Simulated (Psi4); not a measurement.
**S2O (Disulfur monoxide): a chain of runs**

We compute a geometry optimisation (singlet S2O, BLYP/STO-3G), then the energy (doublet S2O+, UBLYP/STO-3G), then a structure relaxation (doublet S2O+, UBLYP/STO-3G), then a single-point energy (singlet S2O, BLYP/STO-3G) of OS2. 

The calculation is run with Psi4 1.11.

**Experimental background.**

The species is the bent gas-phase molecule with the atom order S–S–O; all the values are compiled ones from reference works. Its geometry comes from infrared and microwave spectroscopy and is given under several definitions of structure, which treat zero-point vibration differently and so need not coincide. The S–O distance is 1.45621 ± 0.00013 Å as the equilibrium value r_e, 1.4554 ± 0.0003 Å in the mass-dependent structure r_m^ρ, 1.4586 ± 0.0019 Å in the substitution structure r_s and 1.457 ± 0.015 Å in the effective structure r_0 [4]. These span about 0.003 Å, and the gap of 0.0008 Å between r_e and r_m^ρ exceeds their combined uncertainties. For comparison with a computed energy minimum, r_e is the appropriate S–O distance, since the other three are not defined at the minimum. The S–S distance is 1.8840 ± 0.0002 Å (r_m^ρ), 1.8852 ± 0.0022 Å (r_s) and 1.887 ± 0.012 Å (r_0) [4], three values that agree within their uncertainties. Of these, r_m^ρ is designed to approximate the equilibrium distance most closely, but the S–O results show that it can depart from r_e by more than its quoted error. The S–S–O angle depends little on the definition: it is 117.876 ± 0.004° at equilibrium, 117.89 ± 0.01° for r_m^ρ, 117.91 ± 0.17° for r_s and 118.01 ± 0.43° for r_0 [4], while another compilation gives an r_0 angle of 118° [3].

The rotational constants from rotational spectroscopy, in the A-reduction, are A = 41915.44 MHz, B = 5059.1 MHz and C = 4507.16 MHz [6]. A second compilation lists A₀ = 1.398 cm⁻¹, B₀ = 0.169 cm⁻¹ and C₀ = 0.150 cm⁻¹ for the ground vibrational level [3], and the two sets agree after conversion of units, to the digits given. With B and C close together and A much larger, the molecule is a near-prolate asymmetric top. The total electric dipole moment is 1.47 D [5]. The first ionisation energy of the SSO isomer is 10.584 ± 0.005 eV [2]. The enthalpy of formation of the ideal gas from the elements at 0 K is −12.75 ± 0.25 kcal/mol [1]. This enthalpy includes the molecule's zero-point energy, roughly 3 kcal/mol, which has to be added to a static electronic energy, with the corresponding terms for the elements, before the two are compared.

Sources

[1] a printed reference work, on enthalpies of formation of small gas molecules
[2] a printed reference work, on ionisation energies of gas-phase atoms and small molecules
[3] a printed reference work, on rotational constants and geometry of small molecules
[4] a printed reference work, on Structures of small inorganic molecules from spectroscopy
[5] a printed reference work, on electric dipole moments of small molecules
[6] a printed reference work, on rotational and centrifugal distortion constants of asymmetric rotors

The runs below aren't set against these values.

## (1) The system as given

S2O: 3 atoms, total charge 0, spin state singlet. SMILES: `O=S=S`. Geometry: relaxed at GFN2-xTB. The run starts from this shape.

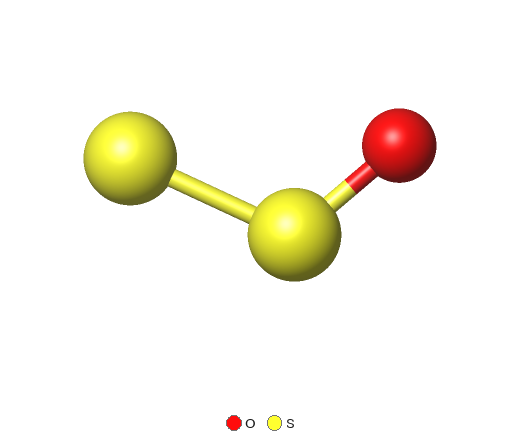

The structure, seen from a chosen angle (oxygen red, sulfur yellow).

## (2) A structure relaxation at BLYP/STO-3G (density fitting) (run 1)

The input, os2.xyz:

```xyz
3
OS2
O      0.431370     1.195520     0.483120
S      0.559470    -0.210460     0.159300
S     -0.990830    -0.985060    -0.642420
```

The input, calc.py:

```python
import psi4

psi4.set_memory(1600000000)
psi4.set_num_threads(1)
psi4.set_output_file('run.log', False)

with open('os2.xyz') as f:
    atoms = ''.join(f.readlines()[2:])
mol = psi4.geometry('0 1\n' + atoms + 'symmetry c1')

psi4.set_options({
    'basis': 'STO-3G',
})

energy_value = psi4.optimize("blyp")
print(f'blyp energy: {energy_value:.10f} Eh')
print(mol.to_string(dtype='xyz', units='Angstrom'))
```

Command:

```
python calc.py
```

run.log:

```text
[...]
  Running in c1 symmetry.
[...]
  Nuclear repulsion =  141.589658025273081
[...]
  Multiplicity = 1
[...]
  Nalpha       = 20
  Nbeta        = 20
[...]
    Number of basis functions: 23
[...]
   @DF-RKS iter   0:  -861.56796303236354   -8.61568e+02   2.03875e-03
[...]
   @DF-RKS iter   7:  -861.57299429333489   -1.13687e-12   3.00828e-09 DIIS
[...]
  @DF-RKS Final Energy:  -861.57299429333489
   => Energetics <=
    Nuclear Repulsion Energy =            129.8601364874490116
    One-Electron Energy =               -1455.7954788470669882
    Two-Electron Energy =                 524.4437023060214642
    DFT Exchange-Correlation Energy =     -60.0813542397383102
    Empirical Dispersion Energy =           0.0000000000000000
    VV10 Nonlocal Energy =                  0.0000000000000000
    Total Energy =                       -861.5729942933348866
[...]
 Multipole Moments:
 ------------------------------------------------------------------------------------
     Multipole            Electronic (a.u.)      Nuclear  (a.u.)        Total (a.u.)
 ------------------------------------------------------------------------------------
 L = 1.  Multiply by 2.5417464519 to convert [e a0] to [Debye]
 Dipole X            :          0.2912455           -0.0059659            0.2852796
 Dipole Y            :         -0.2870477           -0.0136755           -0.3007232
 Dipole Z            :          0.0000000           -0.0000000            0.0000000
 Magnitude           :                                                    0.4145104
[...]
  -Total Gradient:
     Atom            X                  Y                   Z
    ------   -----------------  -----------------  -----------------
       1        0.000069489512    -0.000149546132    -0.000000000000
       2        0.000079355417     0.000024155107     0.000000000000
       3       -0.000147920074    -0.000024860195     0.000000000000
[...]
    Final optimized geometry and variables:
    Molecular point group: c1
    Full point group: Cs
    Geometry (in Angstrom), charge = 0, multiplicity = 1:
    O            0.710501542284     1.628660331763     0.000000000000
    S            0.764401726551    -0.020061056473    -0.000000000000
    S           -1.119849812598    -0.794721408159     0.000000000000
[...]
```

The script printed:

```text
Optimizer: Optimization complete!
blyp energy: -861.5729942933 Eh
3
0 1 OS2
O                     0.710501542284     1.628660331763     0.000000000000
S                     0.764401726551    -0.020061056473     0.000000000000
S                    -1.119849812598    -0.794721408159     0.000000000000
```

It took 6 s on 1 thread of INTEL XEON PLATINUM 8581C at 2.30GHz (Emerald Rapids), shared host; peak memory 0.26 GiB.

The path in brief:

| step | energy from the first frame kept (eV) | largest force (eV/Å) |
| --- | --- | --- |
| 0 | 0.0000 | 12.7156 |
| 1 | -1.1918 | 3.3664 |
| 2 | -1.3290 | 1.1643 |
| 3 | -1.3442 | 0.4540 |
| 4 | -1.3464 | 0.1972 |
| 5 | -1.3468 | 0.0926 |
| 6 | -1.3469 | 0.0280 |
| 7 | -1.3469 | 0.0085 |

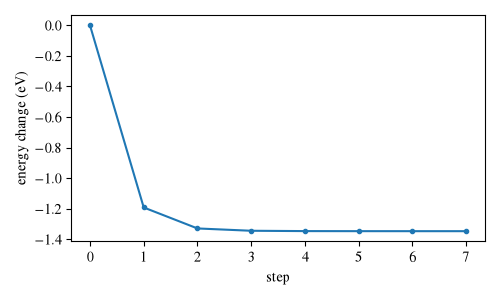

Energy along the run.

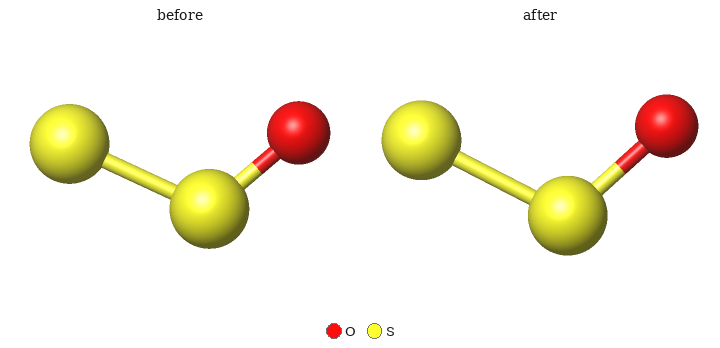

Before and after, at one scale.

After the run. Bond lengths: O1–S2 1.650 Å, S2–S3 2.037 Å. Angles: O1–S2–S3 110.5°.

## (3) The doublet cation: the energy at UBLYP/STO-3G (density fitting) (run 2)

The input, job.in:

```
memory 1600 MB

molecule {
  1 2
  O
  S 1 1.649602
  S 2 2.037278 1 110.47627
}

set basis STO-3G
set reference uks

E, wfn = energy('blyp', return_wfn=True)
print_variables()
```

Command:

```
psi4 -i job.in -o job.out -n 1
```

job.out:

```text
[...]
  Running in cs symmetry.
[...]
  Nuclear repulsion =  129.860151124127611
[...]
  Multiplicity = 2
[...]
  Nalpha       = 20
  Nbeta        = 19
[...]
    Number of basis functions: 23
[...]
   @DF-UKS iter   1:  -861.09738066441435   -2.96745e-01   2.95693e-02 DIIS/ADIIS
[...]
   @DF-UKS iter  23:  -861.34699822710513   -1.27901e-08   7.62246e-07 DIIS
[...]
   @S^2 Observed:                9.575948067E-01
[...]
    Orbital Energies [Eh]
    ---------------------
    Alpha Occupied:
       1Ap   -87.469403     2Ap   -87.368570     3Ap   -18.885048
       4Ap    -7.805464     5Ap    -7.719143     6Ap    -5.831218
       7Ap    -5.822624     1App   -5.819305     8Ap    -5.746219
       9Ap    -5.738226     2App   -5.732734    10Ap    -1.140961
      11Ap    -0.959679    12Ap    -0.771427    13Ap    -0.590485
      14Ap    -0.552221     3App   -0.543167    15Ap    -0.459054
       4App   -0.436996    16Ap    -0.407133
    Alpha Virtual:
       5App   -0.349611    17Ap    -0.228445    18Ap    -0.157954
[...]
  @DF-UKS Final Energy:  -861.34699822710513
   => Energetics <=
    Nuclear Repulsion Energy =            129.8601511241276114
    One-Electron Energy =               -1440.9836205529750259
    Two-Electron Energy =                 509.2590973818801103
    DFT Exchange-Correlation Energy =     -59.4826261801379061
    Empirical Dispersion Energy =           0.0000000000000000
    VV10 Nonlocal Energy =                  0.0000000000000000
    Total Energy =                       -861.3469982271051322
[...]
 Multipole Moments:
 ------------------------------------------------------------------------------------
     Multipole            Electronic (a.u.)      Nuclear  (a.u.)        Total (a.u.)
 ------------------------------------------------------------------------------------
 L = 1.  Multiply by 2.5417464519 to convert [e a0] to [Debye]
 Dipole X            :          0.2044272            0.0064096            0.2108368
 Dipole Y            :         -0.4229060           -0.0134733           -0.4363793
 Dipole Z            :          0.0000000            0.0000000            0.0000000
 Magnitude           :                                                    0.4846433
[...]
```

Run time: 2.3 s. Hardware: 1 thread of INTEL XEON PLATINUM 8581C at 2.30GHz (Emerald Rapids), shared host; peak memory 0.23 GiB.

## (4) The doublet cation: a geometry optimisation at UBLYP/STO-3G (density fitting) (run 3)

The input, calc.inp:

```
memory 1600 mb

molecule system {
  1 2
  O      0.82469160     2.53591797     0.99005208
  S      1.18860750    -0.48833736     0.32750088
  S     -2.00852187    -1.90929991    -1.27903089
  units au
  symmetry c1
}

set basis STO-3G
set reference uks

e_tot, wfn = optimize("blyp", return_wfn=True)
```

Command:

```
psi4 -i calc.inp -o calc.out -n 1
```

calc.out:

```text
[...]
  Running in c1 symmetry.
[...]
  Nuclear repulsion =  129.860151969513367
[...]
  Multiplicity = 2
[...]
  Nalpha       = 20
  Nbeta        = 19
[...]
    Number of basis functions: 23
[...]
   @DF-UKS iter   1:  -861.09738098314904   -2.96745e-01   2.40174e-02 DIIS/ADIIS
[...]
   @DF-UKS iter   9:  -861.35355893676387   -4.54747e-13   3.23911e-09 DIIS
[...]
   @S^2 Observed:                1.088329216E+00
[...]
  @DF-UKS Final Energy:  -861.35355893676387
   => Energetics <=
    Nuclear Repulsion Energy =            125.1882719333582656
    One-Electron Energy =               -1432.1749731901195446
    Two-Electron Energy =                 505.1207808898893177
    DFT Exchange-Correlation Energy =     -59.4876385698919208
    Empirical Dispersion Energy =           0.0000000000000000
    VV10 Nonlocal Energy =                  0.0000000000000000
    Total Energy =                       -861.3535589367638750
[...]
 Multipole Moments:
 ------------------------------------------------------------------------------------
     Multipole            Electronic (a.u.)      Nuclear  (a.u.)        Total (a.u.)
 ------------------------------------------------------------------------------------
 L = 1.  Multiply by 2.5417464519 to convert [e a0] to [Debye]
 Dipole X            :         -0.2003686           -0.0059422           -0.2063108
 Dipole Y            :         -0.4913288           -0.0136448           -0.5049736
 Dipole Z            :         -0.0000000           -0.0000000           -0.0000000
 Magnitude           :                                                    0.5454929
[...]
  -Total Gradient:
     Atom            X                  Y                   Z
    ------   -----------------  -----------------  -----------------
       1        0.000094383538     0.000081151495    -0.000000000000
       2        0.000106134550     0.000073476104    -0.000000000000
       3       -0.000051673929     0.000130328135    -0.000000000000
[...]
    Final optimized geometry and variables:
    Molecular point group: c1
    Full point group: Cs
    Geometry (in Bohr), charge = 1, multiplicity = 2:
    O            1.337300117689     3.070802382162     0.000000000000
    S            1.590355686657     0.029070404195     0.000000000000
    S           -2.259377129982    -1.565324394383    -0.000000000000
    Psi4 run time: 0:00:07.63
[...]
```

Standard output:

```text
Optimizer: Optimization complete!
```

It took 8.4 s on 1 thread of INTEL XEON PLATINUM 8581C at 2.30GHz (Emerald Rapids), shared host; peak memory 0.26 GiB.

The path in brief:

| step | energy from the first frame kept (eV) | largest force (eV/Å) |
| --- | --- | --- |
| 0 | 0.0000 | 2.1929 |
| 1 | -0.1128 | 1.2808 |
| 2 | -0.1612 | 0.4917 |
| 3 | -0.1763 | 0.2322 |
| 4 | -0.1784 | 0.0406 |
| 5 | -0.1785 | 0.0165 |
| 6 | -0.1785 | 0.0072 |

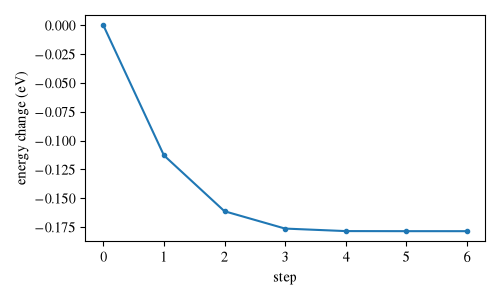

Energy along the run.

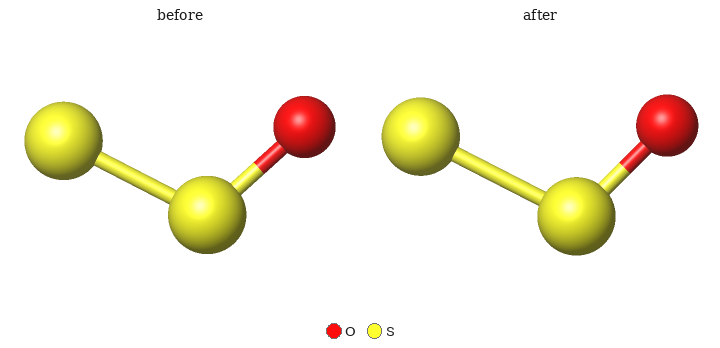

Before and after, at one scale.

After the run. Bond lengths: O1–S2 1.615 Å, S2–S3 2.205 Å. Angles: O1–S2–S3 107.7°.

## (5) The energy at BLYP/STO-3G (density fitting) (run 4)

The input, input.inp:

```
memory 1600 MB

molecule {
  0 1
  O      0.434080     1.338396     0.522075
  S      0.697961    -0.224012     0.208961
  S     -1.130676    -1.042985    -0.711569
}

set globals {
  basis STO-3G
}

e_tot = energy('blyp')
print_variables()
```

Command:

```
psi4 -n 1 input.inp input.out
```

input.out:

```text
[...]
  Running in cs symmetry.
[...]
  Nuclear repulsion =  125.188282142188086
[...]
  Multiplicity = 1
[...]
  Nalpha       = 20
  Nbeta        = 20
[...]
    Number of basis functions: 23
[...]
   @DF-RKS iter   1:  -861.28407226165598   -5.26936e-01   3.11052e-02 ADIIS/DIIS
[...]
   @DF-RKS iter  13:  -861.56347487526386   -2.78192e-10   3.45512e-08 DIIS
[...]
    Orbital Energies [Eh]
    ---------------------
    Doubly Occupied:
       1Ap   -87.084592     2Ap   -86.858254     3Ap   -18.494301
       4Ap    -7.435930     5Ap    -7.239404     6Ap    -5.460826
       7Ap    -5.452448     1App   -5.449731     8Ap    -5.268139
       2App   -5.259828     9Ap    -5.243648    10Ap    -0.830583
      11Ap    -0.564028    12Ap    -0.433161    13Ap    -0.250881
      14Ap    -0.230061     3App   -0.226727     4App   -0.081938
      15Ap    -0.076996    16Ap    -0.044718
[...]
  @DF-RKS Final Energy:  -861.56347487526386
   => Energetics <=
    Nuclear Repulsion Energy =            125.1882821421880863
    One-Electron Energy =               -1446.7407224647190560
    Two-Electron Energy =                 520.0561966750151441
    DFT Exchange-Correlation Energy =     -60.0672312277481453
    Empirical Dispersion Energy =           0.0000000000000000
    VV10 Nonlocal Energy =                  0.0000000000000000
    Total Energy =                       -861.5634748752638643
[...]
 Multipole Moments:
 ------------------------------------------------------------------------------------
     Multipole            Electronic (a.u.)      Nuclear  (a.u.)        Total (a.u.)
 ------------------------------------------------------------------------------------
 L = 1.  Multiply by 2.5417464519 to convert [e a0] to [Debye]
 Dipole X            :          0.3694585           -0.0059422            0.3635163
 Dipole Y            :         -0.2374515           -0.0136448           -0.2510963
 Dipole Z            :          0.0000000            0.0000000            0.0000000
 Magnitude           :                                                    0.4418070
[...]
```

Wall time 1.5 s (1 thread of INTEL XEON PLATINUM 8581C at 2.30GHz (Emerald Rapids), shared host); peak memory 0.23 GiB.

## (6) Summary of results

| quantity | value |
| --- | --- |
| run 1, BLYP/STO-3G: total energy at the end | -861.57299 Eh |
| run 1, BLYP/STO-3G: dipole moment | 1.05 D |
| run 1, BLYP/STO-3G: HOMO energy | -1.56 eV |
| run 1, BLYP/STO-3G: LUMO energy | -0.76 eV |
| run 1, BLYP/STO-3G: HOMO–LUMO gap | 0.80 eV |
| doublet cation, run 2: total energy | -861.34700 Eh |
| doublet cation, run 2: HOMO energy (highest over α and β) | -11.02 eV |
| doublet cation, run 2: LUMO energy (lowest over α and β) | -10.70 eV |
| doublet cation, run 2: ⟨S²⟩ | 0.958 |
| doublet cation, run 3: total energy at the end | -861.35356 Eh |
| doublet cation, run 3: HOMO energy (highest over α and β) | -11.00 eV |
| doublet cation, run 3: LUMO energy (lowest over α and β) | -10.28 eV |
| doublet cation, run 3: ⟨S²⟩ | 1.088 |
| run 4, BLYP/STO-3G: total energy | -861.56347 Eh |
| run 4, BLYP/STO-3G: dipole moment | 1.12 D |
| run 4, BLYP/STO-3G: HOMO energy | -1.22 eV |
| run 4, BLYP/STO-3G: LUMO energy | -0.90 eV |
| run 4, BLYP/STO-3G: HOMO–LUMO gap | 0.32 eV |
| adiabatic ionisation energy (to the doublet cation, no zero-point term) | 5.971 eV |

In words: The adiabatic ionisation energy (to the doublet cation, no zero-point term) is 5.97 eV (138 kcal/mol). In a minimal basis such a difference can be off by several eV, whatever the method. The optimisation (run 1, BLYP/STO-3G) took 8 steps and changed the energy by -1.347 eV. ⟨S²⟩ (doublet cation, run 2) is 0.96 where a pure doublet has 0.75: the reference is spin-contaminated. ⟨S²⟩ (doublet cation, run 3) is 1.09 where a pure doublet has 0.75: the reference is spin-contaminated. The optimisation (doublet cation, run 3) took 7 steps and changed the energy by -0.179 eV.
